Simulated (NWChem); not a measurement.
**NaI (Sodium Iodide): M06-2X/def2-TZVP (core potential)**

What is the vertical ionisation energy of NaI (Sodium Iodide) at M06-2X/def2-TZVP (core potential)? 

Program for the calculation: NWChem 7.3.0.

4 further runs of the same task are left out: 4 set aside as unsound or not needed. Runs told in other sessions of the task aren't counted.

**What is known from experiment.**

The values below are for the diatomic molecule in the gas phase and come from reference works; they suit a general comparison better than a fine test.

The equilibrium bond length $R_e$ is $2.711\ \text{Å}$ [7]. The electric dipole moment is $9.236\ \mathrm{D}$ [5], also given as $9.24\ \mathrm{D}$ [4]. The nuclear quadrupole coupling of $^{127}\mathrm{I}$ has a magnitude of $259.87\ \mathrm{MHz}$ [8]; this is an old value, and later measurements differ from it slightly.

The dissociation energy $D_0$, counted from the vibrational ground state, is $3.00\ \mathrm{eV}$ [7]. Another compilation gives the bond energy as $297\ \mathrm{kJ\,mol^{-1}}$ [6], or about $3.1\ \mathrm{eV}$. Spin-orbit coupling in the free iodine atom lowers the dissociation limit by about $0.3\ \mathrm{eV}$, so a calculation without it gives too strong a bond. Zero-point motion matters far less, placing $D_0$ only about $0.02\ \mathrm{eV}$ below the well depth.

The first ionisation energy is listed as $7.64\ \mathrm{eV}$ [3]. An appearance potential of $8.7 \pm 0.3\ \mathrm{eV}$ for the parent ion $\mathrm{NaI^+}$, measured on the vapour [2], is an old result from linear extrapolation and lies about $1\ \mathrm{eV}$ above the photoionisation threshold; the lower value is therefore preferred. The electron affinity of the molecule is $0.865 \pm 0.01\ \mathrm{eV}$ [1].

Sources

[1] a printed reference work, on electron affinities of molecules and radicals
[2] a printed reference work, on appearance potentials of alkali halide vapours
[3] a printed reference work, on ionisation energies of gas-phase atoms and small molecules
[4] a printed reference work, on molecular shape, bond polarity and dipole moments
[5] a printed reference work, on electric dipole moments of small molecules
[6] a printed reference work, on melting points, boiling points and bond dissociation energies
[7] a printed reference work, on ionic bonding in alkali halide molecules
[8] a printed reference work, on nuclear quadrupole coupling in diatomic halides

The runs below aren't set against these values.

## 1. The system as given

NaI has 2 atoms, charge 0, and is taken as a singlet. SMILES: `[Na][I]`. The shape is that of a PBE0-D4/def2-TZVP optimisation.

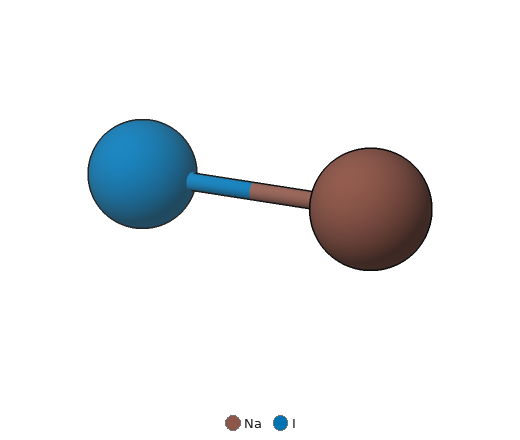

Viewed from a chosen angle; sodium brown, iodine blue.

## 2. Energy and forces at M06-2X/def2-TZVP (core potential)

The input, work.nw:

```
start work
title "INa gradient"
memory 2200 mb

geometry noautosym nocenter noautoz
  Na       0.000000       0.000000       0.044310
  I        0.000000       0.000000       2.758810
end

basis spherical bse
  * library def2-TZVP
end

ecp bse
  I library def2-TZVP
end

dft
  xc m06-2x
  grid xfine
  convergence energy 1e-08
  maxiter 100
  mulliken
  print low
end

task dft gradient
```

Run with:

```bash
$ nwchem work.nw > work.out
```

Log:

```text
[...]
 d= 0,ls=0.0,diis     1   -459.9580786507 -5.14D+02  7.61D-03  1.41D-01     2.9
[...]
 d= 0,ls=0.0,diis     8   -459.9754105206 -4.21D-09  5.62D-07  6.98D-09    17.0
         Total DFT energy =     -459.975410520574
      One electron energy =     -854.794281039645
           Coulomb energy =      377.843611833370
    Exchange-Corr. energy =      -36.634519717290
 Nuclear repulsion energy =       53.609778402990
[...]
      Total Density - Mulliken Population Analysis
     ---------------------------------------------
    Atom       Charge   Shell Charges
 -----------   ------   -------------------------------------------------------
    1 Na  11    10.39   2.00  0.65  1.34  0.21 -0.02  5.07  0.92  0.13  0.03  0.00  0.01  0.06
    2 I   25    25.61   0.19 -0.77  1.59  1.01  1.11  0.84 -0.49  6.43  1.39  2.91  1.40  9.19  0.79  0.03  0.00  0.00
[...]
                         DFT ENERGY GRADIENTS
    atom               coordinates                        gradient
                 x          y          z           x          y          z
   1 Na      0.000000   0.000000   0.083734    0.000000   0.000000  -0.001265
   2 I       0.000000   0.000000   5.213395   -0.000000  -0.000000   0.001265
 Task  times  cpu:       24.4s     wall:       24.4s
 Total times  cpu:       24.4s     wall:       24.4s
```

Run time: 25 s. Hardware: 1 thread of AMD EPYC 7B13 (Zen 3), shared host; peak memory 0.13 GiB.

## 3. The doublet cation: the energy at UM06-2X/def2-TZVP (core potential)

The input, ina.nw:

```
start ina
title "INa"
memory stack 880 mb heap 220 mb global 1100 mb
charge 1

geometry units angstrom noautosym nocenter noautoz
Na     0.000000     0.000000     0.044310
I      0.000000     0.000000     2.758810
end

basis spherical bse
* library def2-TZVP
end

ecp bse
I library def2-TZVP
end

dft
xc m06-2x
mult 2
grid xfine
convergence energy 1e-08
maxiter 100
mulliken
noprint "final vectors analysis"
end

task dft energy
```

Run with:

```bash
$ nwchem ina.nw > ina.out
```

Log:

```text
[...]
          Wavefunction type:  spin polarized.
          No. of atoms     :     2
          No. of electrons :    35
[...]
          Charge           :     1
          Spin multiplicity:     2
[...]
          AO basis - number of functions:    82
[...]
              XC Information
              --------------
                       M06-2X Method XC Functional
                     Hartree-Fock (Exact) Exchange  0.540
                        M06-2X Exchange Functional  1.000
                      M06-2X Correlation Potential  1.000
[...]
 d= 0,ls=0.0,diis     1   -459.5797900511 -5.13D+02  8.64D-03  4.63D-01     3.7
[...]
 d= 0,ls=0.0,diis     9   -459.6803393109 -2.02D-09  1.92D-07  2.19D-10    26.1
[...]
         Total DFT energy =     -459.680339310854
      One electron energy =     -845.190663549913
           Coulomb energy =      368.311637486879
    Exchange-Corr. energy =      -36.411091650810
 Nuclear repulsion energy =       53.609778402990
[...]
      Total Density - Mulliken Population Analysis
     ---------------------------------------------
    Atom       Charge   Shell Charges
 -----------   ------   -------------------------------------------------------
    1 Na  11    10.19   2.00  0.65  1.34  0.10 -0.02  5.07  0.92  0.09 -0.00  0.00  0.01  0.03
    2 I   25    24.81   0.19 -0.78  1.60  1.01  1.19  0.79 -0.49  6.42  1.36  2.77  0.73  9.20  0.79  0.02  0.00  0.00
[...]
      <S2> =      0.7550 (Exact =     0.7500)
[...]
```

Run time: 27 s. Hardware: 1 thread of AMD EPYC 7B13 (Zen 3), shared host; peak memory 0.12 GiB.

## 4. Results

Level: M06-2X/def2-TZVP (core potential).

| quantity | value |
| --- | --- |
| singlet NaI: total energy | -459.97541 Eh |
| singlet NaI: largest force on an atom | 0.065 eV/Å |
| doublet cation: total energy | -459.68034 Eh |
| doublet cation: ⟨S²⟩ | 0.755 |
| vertical ionisation energy (to the doublet cation) | 8.029 eV |

**Reading.** Removing an electron at fixed nuclei costs 8.03 eV (185 kcal/mol).
